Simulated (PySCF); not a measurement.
**ClF (chlorine monofluoride) at TPSS/cc-pVTZ**

What is the energy change on altering one bond length of ClF (chlorine monofluoride) at TPSS/cc-pVTZ? The job is set up through a Python script.

Program for the calculation: PySCF 2.14.0.

2 further runs of the same task are left out: 2 set aside as unsound or not needed.

**What is known from experiment.**

These values for the free ClF molecule come from reference works and suit a general check of a calculation better than a fine test.

The equilibrium Cl–F distance is given as $1.63$ Å [4], and a second compilation has $1.6281$ Å [5]. The two agree on rounding, and the equilibrium distance can be set directly beside a computed energy minimum.

For the bond dissociation energy, the compiled values are $61.0$ kcal/mol at 298 K [1], $60.5$ kcal/mol [2] and $60.3$ kcal/mol [3], a span of $0.7$ kcal/mol. A static bond energy computed without spin-orbit coupling lies above the 0 K dissociation energy by roughly 2 kcal/mol, about half of it zero-point energy and half the spin-orbit lowering of the free atoms, while the 298 K enthalpy is itself roughly 1 kcal/mol above the 0 K value.

The formation enthalpies agree less well. At 298 K one compilation gives $-13.5$ kcal/mol [10] and another $-50.3$ kJ/mol [11], or about $-12$ kcal/mol; an old value for 0 K is $-12.12 \pm 0.6$ kcal/mol [9]. The quantity hardly changes between these temperatures, so all three can be compared. Taken with the well-known enthalpies of the free atoms, the 298 K bond energy implies about $-13$ kcal/mol, which favours the more negative figure; the other two are doubtful.

The dipole moment is $0.88$ D [4] or $0.89$ D [6], which tests the magnitude of a computed dipole to about a hundredth of a debye.

The quadrupole coupling constant $eqQ$ of $^{35}$Cl is $-146.0$ MHz [8], and the same magnitude appears unsigned in another compilation [7]. A computed field gradient at chlorine must first be converted with a nuclear quadrupole moment, whose adopted value affects the comparison.

Sources

[1] a printed reference work, on bond dissociation energies of gaseous molecules
[2] a printed reference work, on bond properties of heteronuclear diatomic molecules
[3] a printed reference work, on bond lengths and energies of heteronuclear diatomics
[4] a printed reference work, on bond lengths and dipole moments of small molecules
[5] a printed reference work, on bond force constants and lengths of diatomic molecules
[6] a printed reference work, on preparation and properties of halogen fluorides
[7] a printed reference work, on nuclear quadrupole coupling in diatomic halides
[8] a printed reference work, on nuclear quadrupole coupling constants in molecules
[9] a printed reference work, on enthalpies of formation of small gas molecules
[10] a printed reference work, on thermodynamic properties of gaseous interhalogen compounds
[11] a printed reference work, on standard thermodynamic properties of inorganic substances

The runs below aren't set against these values.

**1. The structure to begin with**

ClF: 2 atoms, total charge 0, spin state singlet. As SMILES, `FCl`. The shape is that of a GFN2-xTB optimisation.

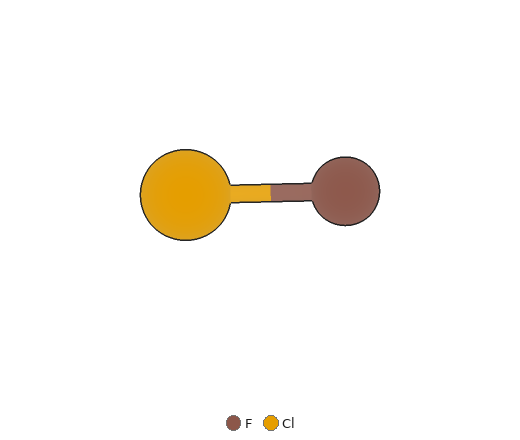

The structure, seen from a chosen angle (fluorine brown, chlorine amber).

**2. A single-point energy at TPSS/cc-pVTZ**

input.py

```python
from pyscf import gto, dft

mol = gto.M(
    atom='F 0.000000 0.000000 0.000000; Cl 0.000000 0.000000 1.682250',
    basis='cc-pvtz',
    max_memory=1860,
    verbose=3,
    spin=0,
)

myscf = dft.RKS(mol, xc='tpss')
myscf.grids.level = 5
myscf.conv_tol = 1e-10
myscf.kernel()
if not myscf.converged:
    myscf = myscf.newton().run(myscf.mo_coeff, myscf.mo_occ)

e_final = myscf.e_tot
print('E = %.10f Eh' % e_final)
```

Run with:

```sh
OMP_NUM_THREADS=1 python input.py
```

What it wrote:

```text
converged SCF energy = -560.046230643306
E = -560.0462306433 Eh
```

It took 6.3 s on 1 thread of Arm Neoverse V2, shared host; peak memory 0.33 GiB.

**3. The distorted shape at the same level**

calc.py

```python
from pyscf import gto, dft

mol = gto.Mole()
mol.atom = '''
F        0.000000       0.000000      -0.504650
Cl       0.000000       0.000000       1.682250
'''
mol.basis = 'cc-pvtz'
mol.max_memory = 1860
mol.charge = 0
mol.verbose = 3
mol.build()

calc0 = dft.RKS(mol)
calc0.xc = 'tpss'
calc0.conv_tol = 1e-10
calc0.grids.level = 5
calc0.kernel()
if not calc0.converged:
    calc0 = calc0.newton().run(calc0.mo_coeff, calc0.mo_occ)

e_final = calc0.e_tot
print('E(%s) = %.9f' % ('TPSS', e_final))
```

Run with:

```sh
OMP_NUM_THREADS=1 python calc.py
```

What it wrote:

```text
converged SCF energy = -559.9877075513
E(TPSS) = -559.987707551
```

Wall time 7.2 s (1 thread of Arm Neoverse V2, shared host); peak memory 0.33 GiB.

**4. Results**

Level: TPSS/cc-pVTZ.

```
                                                          quantity          value
                                         first shape: total energy  -560.04623 Eh
                                        first shape: dipole moment         0.94 D
                                          first shape: HOMO energy       -8.01 eV
                                          first shape: LUMO energy       -4.63 eV
                                        first shape: HOMO–LUMO gap        3.38 eV
                                     distorted shape: total energy  -559.98771 Eh
                                    distorted shape: dipole moment         1.66 D
                                      distorted shape: HOMO energy       -8.95 eV
                                      distorted shape: LUMO energy       -8.06 eV
                                    distorted shape: HOMO–LUMO gap        0.89 eV
energy change with the F1–Cl2 bond stretched from 1.682 to 2.187 Å       1.592 eV
```

**Reading.** With the F1–Cl2 bond stretched from 1.682 to 2.187 Å the energy rises by 1.59 eV (37 kcal/mol). The first shape isn't relaxed at this level, so the change isn't measured from a minimum.
